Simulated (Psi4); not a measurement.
# BHLYP/aug-cc-pVDZ run of C2H2O2 (glyoxal)

What is the vertical electron affinity of C2H2O2 (glyoxal) at BHLYP/aug-cc-pVDZ? 

The calculation is run with Psi4 1.11.

2 further runs of the same task are left out: 2 set aside as unsound or not needed. Runs told in other sessions of the task aren't counted.

**What is known from experiment.**

The structural and thermochemical values given here for gaseous glyoxal are compiled in reference works.

Electron diffraction combined with ultraviolet spectroscopic data gives $r_g$ bond lengths of $1.526 \pm 0.003$ Å for C–C, $1.212 \pm 0.002$ Å for C=O and $1.132 \pm 0.008$ Å for C–H [1]. The accompanying angles are $121.2 \pm 0.2^\circ$ for C–C=O and $112.2 \pm 1.7^\circ$ for H–C–C [1].

Ultraviolet spectroscopy gives a C–H length $r_0$ of $1.109 \pm 0.008$ Å in the ground state $X\,^1A_g$ and $1.115 \pm 0.01$ Å in the excited state $A\,^1A_u$ [1]. The two states thus agree within their uncertainties. The ground-state $r_0$ is 0.023 Å shorter than $r_g$, and the different definitions probably account for much of this: $r_g$ is a thermal average of the internuclear distance, whereas $r_0$ is an effective length derived from ground-state rotational constants. Anharmonic stretching makes the C–H $r_g$ longer than the equilibrium distance by roughly 0.02 Å.

The standard enthalpy of formation of the gas from the elements is $-212$ kJ/mol [2]. A comparison with electronic energies requires thermal terms and the zero-point energy, which is roughly 90 kJ/mol for the molecule and is partly offset by that of the elements.

Sources

[1] a printed reference work, on structures of free polyatomic molecules
[2] a printed reference work, on standard thermodynamic properties of inorganic and organic substances

The runs below aren't set against these values.

**1. Starting point**

The species is C2H2O2 (6 atoms), meant as a singlet with charge 0. SMILES: `O=CC=O`. The coordinates come from a PBE0-D4/def2-TZVP relaxation. This is one conformer, not always the lowest.

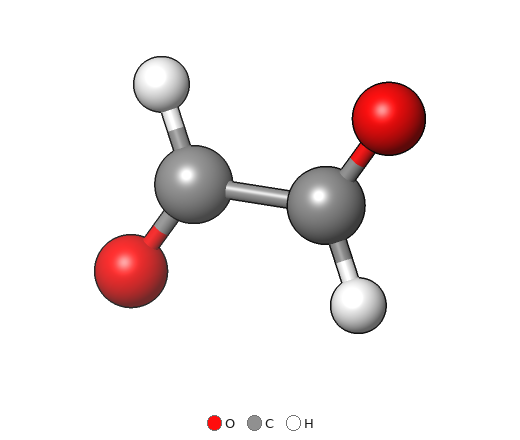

The structure, seen from a chosen angle (oxygen red, carbon grey, hydrogen white).

**2. A single-point energy at BHLYP/aug-cc-pVDZ**

job.py reads:

```python
import psi4

psi4.set_memory(2200000000)
psi4.set_num_threads(1)
psi4.set_output_file('psi4.out', False)

molecule = psi4.geometry("""
0 1
O      1.138970    -0.294510    -1.255700
C      0.523200     0.330160    -0.440590
C     -0.523400    -0.330110     0.440390
O     -1.136970     0.293940     1.257630
H      0.661710     1.415330    -0.264310
H     -0.663500    -1.414820     0.262570
symmetry c1
""")

psi4.set_options({
    'basis': 'aug-cc-pVDZ',
    'reference': 'rks',
    'puream': True,
    'e_convergence': 1e-09,
    'd_convergence': 1e-08,
    'scf_type': 'pk',
    'dft_radial_points': 99,
    'dft_spherical_points': 590,
})

result, w = psi4.energy("bhhlyp", molecule=molecule, return_wfn=True)
psi4.oeprop(w, "MULLIKEN_CHARGES", "LOWDIN_CHARGES", "QUADRUPOLE", title="BHHLYP")
print(f'total energy {result:.8f} hartree = {result * 27.211386:.5f} eV')
```

Command:

```
$ python job.py
```

psi4.out:

```text
[...]
  Running in c1 symmetry.
[...]
  Nuclear repulsion =  102.357929768459769
[...]
  Multiplicity = 1
[...]
  Nalpha       = 15
  Nbeta        = 15
[...]
    Number of basis functions: 110
[...]
   @RKS iter   1:  -227.60838545183364   -6.74984e-01   4.99347e-03 DIIS/ADIIS
[...]
   @RKS iter  11:  -227.73151380791612   -1.84741e-12   1.58972e-09 DIIS
[...]
    Orbital Energies [Eh]
    ---------------------
    Doubly Occupied:
       1A    -19.748519     2A    -19.748516     3A    -10.725876
       4A    -10.725515     5A     -1.250140     6A     -1.235666
       7A     -0.823144     8A     -0.701361     9A     -0.597111
      10A     -0.593642    11A     -0.553854    12A     -0.525584
      13A     -0.468688    14A     -0.419724    15A     -0.347760
[...]
  @RKS Final Energy:  -227.73151380791612
   => Energetics <=
    Nuclear Repulsion Energy =            102.3579297684597691
    One-Electron Energy =                -512.5568531321821411
    Two-Electron Energy =                 197.3162352672803479
    DFT Exchange-Correlation Energy =     -14.8488257114741025
    Empirical Dispersion Energy =           0.0000000000000000
    VV10 Nonlocal Energy =                  0.0000000000000000
    Total Energy =                       -227.7315138079161159
[...]
 Multipole Moments:
 ------------------------------------------------------------------------------------
     Multipole            Electronic (a.u.)      Nuclear  (a.u.)        Total (a.u.)
 ------------------------------------------------------------------------------------
 L = 1.  Multiply by 2.5417464519 to convert [e a0] to [Debye]
 Dipole X            :          0.0008312           -0.0025712           -0.0017400
 Dipole Y            :         -0.0002476            0.0007354            0.0004877
 Dipole Z            :          0.0008097           -0.0024899           -0.0016802
 Magnitude           :                                                    0.0024675
 L = 2.  Multiply by 1.3450342976 to convert [e a0^2] to [Debye ang]
 Quadrupole XX       :       -107.8720468           88.8617670          -19.0102798
 Quadrupole XY       :          6.8349734           -5.0306437            1.8043296
[...]
  Mulliken Charges: (a.u.)
   Center  Symbol    Alpha    Beta     Spin     Total
       1     O     4.23640  4.23640  0.00000 -0.47281
       2     C     2.66912  2.66912  0.00000  0.66177
       3     C     2.66911  2.66911  0.00000  0.66178
       4     O     4.23640  4.23640  0.00000 -0.47281
       5     H     0.59448  0.59448  0.00000 -0.18897
       6     H     0.59449  0.59449  0.00000 -0.18897
   Total alpha = 15.00000, Total beta = 15.00000, Total charge =  0.00000
  Lowdin Charges: (a.u.)
   Center  Symbol    Alpha    Beta     Spin     Total
[...]
```

On the terminal:

```text
total energy -227.73151381 hartree = -6196.89013 eV
```

Wall time 19 s (1 thread of Intel Xeon Platinum 8488C (Sapphire Rapids), shared host); peak memory 0.86 GiB.

**3. The doublet anion at the same level**

c2h2o2.in reads:

```
memory 2200 MB

molecule {
  -1 2
  O
  C 1 r2
  C 2 r3 1 a3
  O 3 r4 2 a4 1 d4
  H 2 r5 1 a5 3 d5
  H 3 r6 4 a6 2 d6

  r2 = 1.19741
  r3 = 1.519031
  a3 = 121.49025
  r4 = 1.197409
  a4 = 121.48966
  d4 = 179.82469
  r5 = 1.108086
  a5 = 123.70441
  d5 = 179.9751
  r6 = 1.108081
  a6 = 123.70476
  d6 = 179.97413
  symmetry c1
  no_reorient
  no_com
}

set {
  basis                aug-cc-pVDZ
  reference            uks
  puream               true
  e_convergence        1e-09
  d_convergence        1e-08
  scf_type             pk
  dft_radial_points    99
  dft_spherical_points 590
  maxiter              100
}

energy_value, wavefunction = energy("bhhlyp", return_wfn=True)
oeprop(wavefunction, "MULLIKEN_CHARGES", "MAYER_INDICES", "LOWDIN_CHARGES", title="BHHLYP")
```

Command:

```
$ psi4 -n 1 c2h2o2.in c2h2o2.out
```

c2h2o2.out (excerpt; [...] marks lines left out):

```text
[...]
  Running in c1 symmetry.
[...]
  Nuclear repulsion =  102.357901277079762
[...]
  Multiplicity = 2
[...]
  Nalpha       = 16
  Nbeta        = 15
[...]
    Number of basis functions: 110
[...]
   @UKS iter   1:  -227.49929238846326   -5.65893e-01   6.72551e-03 DIIS/ADIIS
[...]
   @UKS iter  14:  -227.75864525757447   -2.13163e-12   2.80684e-09 DIIS
[...]
   @S^2 Observed:                7.645298682E-01
[...]
  @UKS Final Energy:  -227.75864525757447
   => Energetics <=
    Nuclear Repulsion Energy =            102.3579012770797618
    One-Electron Energy =                -520.6382491392115526
    Two-Electron Energy =                 205.5425108102135141
    DFT Exchange-Correlation Energy =     -15.0208082056561860
    Empirical Dispersion Energy =           0.0000000000000000
    VV10 Nonlocal Energy =                  0.0000000000000000
    Total Energy =                       -227.7586452575744715
  UHF NO Occupations:
  HONO-2 :   14  A 1.9991962
  HONO-1 :   15  A 1.9942223
[...]
 Multipole Moments:
 ------------------------------------------------------------------------------------
     Multipole            Electronic (a.u.)      Nuclear  (a.u.)        Total (a.u.)
 ------------------------------------------------------------------------------------
 L = 1.  Multiply by 2.5417464519 to convert [e a0] to [Debye]
 Dipole X            :          0.0027101           -0.0036539           -0.0009438
 Dipole Y            :         -0.0000072           -0.0000020           -0.0000092
 Dipole Z            :         -0.0000094            0.0000113            0.0000018
 Magnitude           :                                                    0.0009439
[...]
  Mulliken Charges: (a.u.)
   Center  Symbol    Alpha    Beta     Spin     Total
       1     O     4.45760  4.20195  0.25566 -0.65955
       2     C     2.88252  2.62369  0.25883  0.49379
       3     C     2.88251  2.62368  0.25883  0.49380
       4     O     4.45760  4.20194  0.25566 -0.65955
       5     H     0.65988  0.67436 -0.01449 -0.33424
       6     H     0.65988  0.67437 -0.01449 -0.33425
   Total alpha = 16.00000, Total beta = 15.00000, Total charge = -1.00000
  Lowdin Charges: (a.u.)
   Center  Symbol    Alpha    Beta     Spin     Total
[...]
```

Wall time 34 s (1 thread of Intel Xeon Platinum 8488C (Sapphire Rapids), shared host); peak memory 0.86 GiB.

**4. Outcome**

At BHLYP/aug-cc-pVDZ:

| quantity | value |
| --- | --- |
| singlet C2H2O2: total energy | -227.73151 Eh |
| singlet C2H2O2: dipole moment | 0.01 D |
| singlet C2H2O2: HOMO energy | -9.46 eV |
| singlet C2H2O2: LUMO energy | -1.95 eV |
| singlet C2H2O2: HOMO–LUMO gap | 7.51 eV |
| doublet anion: total energy | -227.75865 Eh |
| doublet anion: HOMO energy (highest over α and β) | 0.42 eV |
| doublet anion: LUMO energy (lowest over α and β) | 3.79 eV |
| doublet anion: ⟨S²⟩ | 0.765 |
| vertical electron affinity (to the doublet anion) | 0.738 eV |

**Reading.** At fixed nuclei the extra electron is bound by 0.74 eV (17.0 kcal/mol). Mulliken charges (doublet anion) run from -0.66 on O1 to +0.49 on C3; in a basis this large or diffuse they mean little. The HOMO (doublet anion) lies at positive energy, 0.42 eV, from the functional's self-interaction, a short basis or an electron that isn't bound; only total energies against the neutral tell.
